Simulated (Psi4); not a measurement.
# DLPNO-MP2/def2-SVP (density fitting, density fitting for correlation, pno convergence normal, sweep point 2) run of C2F4 (tetrafluoroethylene)

Aim: the energy change on altering one bond length of C2F4 (tetrafluoroethylene) at DLPNO-MP2/def2-SVP (density fitting, density fitting for correlation, pno convergence normal, sweep point 2), from 2 runs. 

The results are computed with Psi4 1.11.

**What is known from experiment.**

Tetrafluoroethylene, C₂F₄: measured energies and geometry of the free molecule

These values for gaseous C₂F₄ come from reference works. Dissociative photoionization gives 0 K onsets of 13.717 ± 0.007 eV for CF₃⁺ + CF, 13.740 ± 0.01 eV for CF⁺ + CF₃ and 14.16 ± 0.04 eV for CF₂⁺ + CF₂ [1]. The first two channels differ only in which fragment carries the charge, so their separation of 0.023 eV is the difference between the ionization energies of CF and CF₃. The 0 K onset for CF⁺ + CF₂ + F is 17.39 ± 0.06 eV [1]. It lies 3.65 eV above that for CF⁺ + CF₃, which corresponds to the energy needed to remove F from CF₃. Loss of F from excited states, giving C₂F₃⁺, sets in at 15.88 ± 0.03 eV [1]; this onset is better taken as an upper limit to the ground-state reaction energy than as that energy itself.

The first ionization potential is 10.12 eV [2], close to the well-known adiabatic value. A vertical energy calculated at the neutral geometry lies higher, because the C=C bond lengthens on ionization.

The C–F bond length from gas electron diffraction is 1.319 Å [5]. The F–C–F angle is given as 112.4° [4] and as 114° [3]; the latter is an older, rounded value, and the former is preferred.

The compiled formation enthalpies are doubtful. They are −155.5 kcal/mol at 298.15 K and −154.68 kcal/mol at 0 K [7], and −650.6 kJ/mol [6], which is the 298.15 K value in other units and not independent support. All are old and not negative enough: the usual room-temperature value is now about −675 kJ/mol.

Sources

[1] a printed reference work, on dissociative photoionization thermochemistry of fluorinated ethenes
[2] a printed reference work, on ionization potentials of molecular species
[3] a printed reference work, on bond angles and electron pair repulsion in molecules
[4] a printed reference work, on molecular geometry and bond angles from electron pair domains
[5] a printed reference work, on gas-phase molecular structures of organic and organometallic molecules
[6] a printed reference work, on thermochemistry of gases and solids in plasma processing
[7] a printed reference work, on thermochemical properties of small carbon compounds

This is context; the session makes no direct comparison.

### Step 1. Starting point

C2F4: 6 atoms, total charge 0, spin state singlet. As SMILES, `FC(F)=C(F)F`. The shape is that of a PBE0-D4/def2-TZVP optimisation.

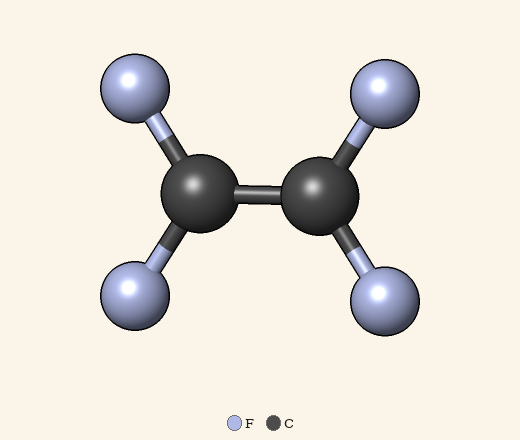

Viewed from a chosen angle; fluorine light blue, carbon dark grey.

### Step 2. The energy at DLPNO-MP2/def2-SVP (density fitting, density fitting for correlation, pno convergence normal, sweep point 2)

Input file c2f4.inp:

```
memory 1600 MB

molecule {
  0 1
  F      2.20946778    -2.14389429    -1.33792610
  C      0.38266954    -1.20980266     0.04856596
  F     -0.63778257    -2.87351755     1.57281905
  C     -0.35602440     1.16936253    -0.07766774
  F      0.66423873     2.83326638    -1.60173186
  F     -2.18301162     2.10345415     1.30882431
  units au
  symmetry c1
}

set basis def2-SVP
set puream true
set scf_type df
set num_frozen_docc 6
set pno_convergence normal

result = energy("dlpno-mp2")
print_variables()
```

Started as:

```console
$ psi4 -n 1 c2f4.inp c2f4.out
```

c2f4.out:

```text
Psi4 1.11 release

   => Loading Basis Set <=

    Name: DEF2-SVP
    Role: ORBITAL
    Keyword: BASIS

         ---------------------------------------------------------
                                   SCF
                              RHF Reference
                        1 Threads,   1525 MiB Core
         ---------------------------------------------------------

  ==> Geometry <==

    Molecular point group: c1
    Full point group: C1

    Geometry (in Bohr), charge = 0, multiplicity = 1:

       Center              X                  Y                   Z               Mass
    ------------   -----------------  -----------------  -----------------  -----------------
         F            2.196217020951    -2.123710124776    -1.323411111676    18.998403162730
         C            0.369418780951    -1.189618494776     0.063080948324    12.000000000000
         F           -0.651033329049    -2.853333384776     1.587334038324    18.998403162730
         C           -0.369275159049     1.189546695224    -0.063152751676    12.000000000000
         F            0.650987970951     2.853450545224    -1.587216871676    18.998403162730
         F           -2.196262379049     2.123638315224     1.323339298324    18.998403162730

  Running in c1 symmetry.

  Rotational constants: A =      0.18518  B =      0.10854  C =      0.06843 [cm^-1]
  Rotational constants: A =   5551.58658  B =   3253.94692  C =   2051.50183 [MHz]
  Nuclear repulsion =  245.555220822946922

  Charge       = 0
  Multiplicity = 1
  Electrons    = 48
  Nalpha       = 24
  Nbeta        = 24

  ==> Algorithm <==

  SCF Algorithm Type is DF.
  DIIS enabled.
  MOM disabled.
  Fractional occupation disabled.
  Guess Type is SAD.
  Energy threshold   = 1.00e-08
  Density threshold  = 1.00e-08
  Integral threshold = 1.00e-12

  ==> Primary Basis <==

  Basis Set: DEF2-SVP
    Blend: DEF2-SVP
    Number of shells: 36
    Number of basis functions: 84
    Number of Cartesian functions: 90
    Spherical Harmonics?: true
    Max angular momentum: 2

   => Loading Basis Set <=

    Name: (DEF2-SVP AUX)
    Role: JKFIT
    Keyword: DF_BASIS_SCF

  ==> Integral Setup <==

  DFHelper Memory: AOs need 0.027 GiB; user supplied 1.118 GiB.
  SCF_SUBTYPE=INCORE selected. In-core MEM_DF algorithm will be used.
  Using in-core AOs.

  ==> MemDFJK: Density-Fitted J/K Matrices <==

    J tasked:                   Yes
    K tasked:                   Yes
    wK tasked:                   No
    Memory [MiB]:              1144
    Algorithm:                 Core
    Schwarz Cutoff:           1E-12
    Mask sparsity (%):       2.3526
    Fitting Condition:        1E-10

   => Auxiliary Basis Set <=

  Basis Set: (DEF2-SVP AUX)
    Blend: DEF2-UNIVERSAL-JKFIT
    Number of shells: 150
    Number of basis functions: 458
    Number of Cartesian functions: 550
    Spherical Harmonics?: true
    Max angular momentum: 4

  Minimum eigenvalue in the overlap matrix is 1.9288315860E-03.
  Reciprocal condition number of the overlap matrix is 4.6084825512E-04.
    Using symmetric orthogonalization.

  ==> Pre-Iterations <==

  SCF Guess: Superposition of Atomic Densities via on-the-fly atomic UHF (no occupation information).

   -------------------------
    Irrep   Nso     Nmo
   -------------------------
     A         84      84
   -------------------------
    Total      84      84
   -------------------------

  ==> Iterations <==

                           Total Energy        Delta E     RMS |[F,P]|

   @DF-RHF iter SAD:  -472.54847297632182   -4.72548e+02   0.00000e+00
   @DF-RHF iter   1:  -472.96035156793926   -4.11879e-01   5.28586e-03 ADIIS/DIIS
   @DF-RHF iter   2:  -473.01803385709934   -5.76823e-02   2.74817e-03 ADIIS/DIIS
   @DF-RHF iter   3:  -473.03586825945388   -1.78344e-02   5.29089e-04 ADIIS/DIIS
   @DF-RHF iter   4:  -473.03690343452456   -1.03518e-03   1.21099e-04 ADIIS/DIIS
   @DF-RHF iter   5:  -473.03700024476649   -9.68102e-05   3.02227e-05 DIIS
   @DF-RHF iter   6:  -473.03700751838880   -7.27362e-06   5.94991e-06 DIIS
   @DF-RHF iter   7:  -473.03700777381039   -2.55422e-07   6.97304e-07 DIIS
   @DF-RHF iter   8:  -473.03700777665739   -2.84700e-09   9.72493e-08 DIIS
   @DF-RHF iter   9:  -473.03700777671497   -5.75824e-11   1.61417e-08 DIIS
   @DF-RHF iter  10:  -473.03700777671639   -1.42109e-12   3.56037e-09 DIIS
  Energy and wave function converged.

  ==> Post-Iterations <==

    Orbital Energies [Eh]
    ---------------------

    Doubly Occupied:

       1A    -26.361665     2A    -26.361557     3A    -26.361512
       4A    -26.361460     5A    -11.450881     6A    -11.449153
       7A     -1.713655     8A     -1.697137     9A     -1.647346
      10A     -1.635613    11A     -1.096741    12A     -0.917208
      13A     -0.872632    14A     -0.850073    15A     -0.811849
      16A     -0.798163    17A     -0.769350    18A     -0.743174
      19A     -0.719717    20A     -0.713580    21A     -0.698636
      22A     -0.682426    23A     -0.679562    24A     -0.404613

    Virtual:

      25A      0.186814    26A      0.257161    27A      0.275713
      28A      0.317650    29A      0.587505    30A      0.590412
      31A      0.604501    32A      0.628418    33A      0.667936
      34A      0.677826    35A      0.687209    36A      0.723611
      37A      0.801160    38A      0.932512    39A      1.342510
      40A      1.352441    41A      1.379212    42A      1.379251
      43A      1.445432    44A      1.449001    45A      1.520670
      46A      1.582544    47A      1.614144    48A      1.630480
      49A      1.670557    50A      1.685539    51A      1.736261
      52A      1.760886    53A      1.885545    54A      1.991782
      55A      2.032079    56A      2.116468    57A      2.120759
      58A      2.138904    59A      2.232885    60A      2.252458
      61A      2.356798    62A      2.437816    63A      2.730435
      64A      2.764924    65A      3.379589    66A      3.379611
      67A      3.385684    68A      3.389361    69A      3.390000
      70A      3.413917    71A      3.432984    72A      3.445786
      73A      3.458847    74A      3.605713    75A      3.627235
      76A      3.676397    77A      3.730439    78A      3.808252
      79A      3.894066    80A      4.128133    81A      4.145173
      82A      4.202036    83A      4.285659    84A      4.478877

    Final Occupation by Irrep:
              A
    DOCC [    24 ]
    NA   [    24 ]
    NB   [    24 ]

  @DF-RHF Final Energy:  -473.03700777671639

   => Energetics <=

    Nuclear Repulsion Energy =            245.5552208229469215
    One-Electron Energy =               -1145.5890464532383248
    Two-Electron Energy =                 426.9968178535750098
    Total Energy =                       -473.0370077767163934

Computation Completed

Properties will be evaluated at   0.000000,   0.000000,   0.000000 [a0]

Properties computed using the SCF density matrix

 Multipole Moments:

 ------------------------------------------------------------------------------------
     Multipole            Electronic (a.u.)      Nuclear  (a.u.)        Total (a.u.)
 ------------------------------------------------------------------------------------

 L = 1.  Multiply by 2.5417464519 to convert [e a0] to [Debye]
 Dipole X            :          0.0001515            0.0000453            0.0001968
 Dipole Y            :         -0.0000782           -0.0000226           -0.0001009
 Dipole Z            :         -0.0001146           -0.0000226           -0.0001373
 Magnitude           :                                                    0.0002603

 ------------------------------------------------------------------------------------

	total time  =          1 seconds =       0.02 minutes

  //>>>>>>>>>>>>>>>>>>>>>>>>>>>>>>>>>>>//
  //             DLPNO-MP2             //
  //<<<<<<<<<<<<<<<<<<<<<<<<<<<<<<<<<<<//

   => Loading Basis Set <=

    Name: (DEF2-SVP AUX)
    Role: RIFIT
    Keyword: DF_BASIS_MP2

   --------------------------------------------
                     DLPNO-MP2
   --------------------------------------------

  DLPNO convergence set to NORMAL.

  Detailed DLPNO thresholds and cutoffs:
    T_CUT_DO     = 1.000e-02
    T_CUT_PNO    = 1.000e-08
    T_CUT_DO_IJ  = 1.000e-05
    T_CUT_PRE    = 1.000e-06
    T_CUT_DO_PRE = 3.000e-02
    T_CUT_MKN    = 1.000e-03
    T_CUT_CLMO   = 1.000e-04
    T_CUT_CPAO   = 1.000e-04
    S_CUT        = 1.000e-08
    F_CUT        = 1.000e-05

  ==> Boys Localizer <==

    Convergence =   1.000E-12
    Maxiter     =        1000

    Iteration                   Metric       Residual
    @Boys    0   1.6877310488610400E-04              -
    @Boys    1   1.2944775766451562E+02   7.669918E+05
    @Boys    2   1.6310428130498585E+02   2.600008E-01
    @Boys    3   1.6953385388119983E+02   3.942001E-02
    @Boys    4   1.6976633111128007E+02   1.371273E-03
    @Boys    5   1.6977525300864386E+02   5.255399E-05
    @Boys    6   1.6977681697919181E+02   9.212005E-06
    @Boys    7   1.6977711725758792E+02   1.768665E-06
    @Boys    8   1.6977720918628339E+02   5.414669E-07
    @Boys    9   1.6977721674407181E+02   4.451592E-08
    @Boys   10   1.6977721959694532E+02   1.680363E-08
    @Boys   11   1.6977722194418669E+02   1.382542E-08
    @Boys   12   1.6977722409890404E+02   1.269144E-08
    @Boys   13   1.6977722583561643E+02   1.022936E-08
    @Boys   14   1.6977722817822217E+02   1.379812E-08
    @Boys   15   1.6977723032087263E+02   1.262036E-08
    @Boys   16   1.6977723279359839E+02   1.456453E-08
    @Boys   17   1.6977723511514964E+02   1.367410E-08
    @Boys   18   1.6977723717254943E+02   1.211823E-08
    @Boys   19   1.6977723921367445E+02   1.202237E-08
    @Boys   20   1.6977724162401947E+02   1.419710E-08
    @Boys   21   1.6977724345605799E+02   1.079084E-08
    @Boys   22   1.6977724526725947E+02   1.066811E-08
    @Boys   23   1.6977724746526729E+02   1.294642E-08
    @Boys   24   1.6977724925170196E+02   1.052223E-08
    @Boys   25   1.6977725133805589E+02   1.228877E-08
    @Boys   26   1.6977725348480868E+02   1.264453E-08
    @Boys   27   1.6977725559016241E+02   1.240068E-08
[... 960 lines of this table left out ...]
    @Boys  988   1.6977914534709370E+02   1.778691E-10
    @Boys  989   1.6977914537191350E+02   1.461887E-10
    @Boys  990   1.6977914540898891E+02   2.183743E-10
    @Boys  991   1.6977914543279758E+02   1.402332E-10
    @Boys  992   1.6977914546409662E+02   1.843515E-10
    @Boys  993   1.6977914549547748E+02   1.848334E-10
    @Boys  994   1.6977914552758392E+02   1.891071E-10
    @Boys  995   1.6977914556424327E+02   2.159237E-10
    @Boys  996   1.6977914559263473E+02   1.672259E-10
    @Boys  997   1.6977914562300674E+02   1.788913E-10
    @Boys  998   1.6977914564849647E+02   1.501346E-10
    @Boys  999   1.6977914568400541E+02   2.091479E-10
    @Boys 1000   1.6977914571345758E+02   1.734734E-10

    Boys Localizer failed.

  ==> Forming Local MO Domains <==

    Auxiliary BFs per Local MO:
      Average =  197 AUX BFs (4 atoms)
      Min     =  144 AUX BFs (3 atoms)
      Max     =  288 AUX BFs (6 atoms)

    Projected AOs per Local MO:
      Average =   84 PAOs (6 atoms)
      Min     =   84 PAOs (6 atoms)
      Max     =   84 PAOs (6 atoms)

    Local MOs per Local MO:
      Average =   18 LMOs
      Min     =   18 LMOs
      Max     =   18 LMOs

    Screened 0 of 324 LMO pairs (0.00 %)
             0 pairs met overlap criteria
             18 pairs met energy criteria

    Screened LMO pair energy =  0.000000000000

  ==> Merging LMO Domains into LMO Pair Domains <==

    Auxiliary BFs per Local MO pair:
      Average =  249 AUX BFs (5 atoms)
      Min     =  144 AUX BFs (3 atoms)
      Max     =  288 AUX BFs (6 atoms)

    Local MOs per Local MO pair:
      Average =   18 LMOs
      Min     =   18 LMOs
      Max     =   18 LMOs

    Projected AOs per Local MO pair:
      Average =   84 PAOs (6 atoms)
      Min     =   84 PAOs (6 atoms)
      Max     =   84 PAOs (6 atoms)

    Coefficient sparsity in AO -> LMO transform:   0.00 %
    Coefficient sparsity in AO -> PAO transform:   0.00 %
    Coefficient sparsity in combined transforms:   0.00 %

    Storing transformed LMO/PAO integrals in sparse format.
    Required memory: 0.003 GiB (0.00 % reduction from dense format)

  ==> Transforming 3-Index Integrals to LMO/PAO basis <==

  ==> Forming Pair Natural Orbitals <==

    Natural Orbitals per Local MO pair:
      Avg:  38 NOs
      Min:  19 NOs
      Max:  60 NOs

    PNO truncation energy = -0.000030877242

  ==> Local MP2 <==

    E_CONVERGENCE = 1.00e-06
    R_CONVERGENCE = 1.00e-06

                     Corr. Energy    Delta E     Max R
  @LMP2 iter   0:  -0.965142067994 -9.651e-01  1.004e-03
  @LMP2 iter   1:  -0.978331491530 -1.319e-02  3.325e-04
  @LMP2 iter   2:  -0.978976061595 -6.446e-04  6.024e-05
  @LMP2 iter   3:  -0.979048091362 -7.203e-05  2.355e-05
  @LMP2 iter   4:  -0.979054469738 -6.378e-06  6.671e-06
  @LMP2 iter   5:  -0.979055073612 -6.039e-07  8.961e-07

  Total DLPNO-MP2 Correlation Energy:  -0.979085950854
    MP2 Correlation Energy:            -0.979055073612
    LMO Truncation Correction:          0.000000000000
    PNO Truncation Correction:         -0.000030877242

	total time  =          2 seconds =       0.03 minutes

  Variable Map:
  ----------------------------------------------------------------------------
  "CURRENT CORRELATION ENERGY"           =>      -0.979085950854
  "CURRENT ENERGY"                       =>    -474.016093727570
  "CURRENT REFERENCE ENERGY"             =>    -473.037007776716
  "CUSTOM SCS-MP2 CORRELATION ENERGY"    =>      -0.940363384931
  "CUSTOM SCS-MP2 TOTAL ENERGY"          =>    -473.977371161648
  "DD SOLVATION ENERGY"                  =>       0.000000000000
  "HF KINETIC ENERGY"                    =>     472.242595451633
  "HF POTENTIAL ENERGY"                  =>    -945.279603228349
  "HF TOTAL ENERGY"                      =>    -473.037007776716
  "HF VIRIAL RATIO"                      =>       2.001682212347
  "MP2 CORRELATION ENERGY"               =>      -0.979085950854
  "MP2 DOUBLES ENERGY"                   =>      -0.979085950854
  "MP2 OPPOSITE-SPIN CORRELATION ENERGY" =>      -0.708461383590
  "MP2 SAME-SPIN CORRELATION ENERGY"     =>      -0.270629173871
  "MP2 SINGLES ENERGY"                   =>       0.000000000000
  "MP2 TOTAL ENERGY"                     =>    -474.016093727570
  "NUCLEAR REPULSION ENERGY"             =>     245.555220822947
  "ONE-ELECTRON ENERGY"                  =>   -1145.589046453238
  "PCM POLARIZATION ENERGY"              =>       0.000000000000
  "PE ENERGY"                            =>       0.000000000000
  "SCF ITERATION ENERGY"                 =>    -473.037007776716
  "SCF ITERATIONS"                       =>      10.000000000000
  "SCF TOTAL ENERGY"                     =>    -473.037007776716
  "SCS-MP2 CORRELATION ENERGY"           =>      -0.940363384931
  "SCS-MP2 TOTAL ENERGY"                 =>    -473.977371161648
  "TWO-ELECTRON ENERGY"                  =>     426.996817853575

  Array Variable Map:
  ----------------------------------------------------------------------------
  "CURRENT DIPOLE"                       =>       0.000196760759 ... -0.000137278750 1 by 3
  "SCF DIPOLE"                           =>       0.000196760759 ... -0.000137278750 1 by 3
  "SCF TOTAL ENERGIES"                   =>    -472.548472976322 ... -473.037007776716 1 by 11

    Psi4 run time: 0:00:03.64
```

Wall time 4.8 s (1 thread of Intel Xeon Platinum 8259CL at 2.50GHz (Skylake/Cascade Lake), shared host); peak memory 0.34 GiB.

[end of part 1 of 2]
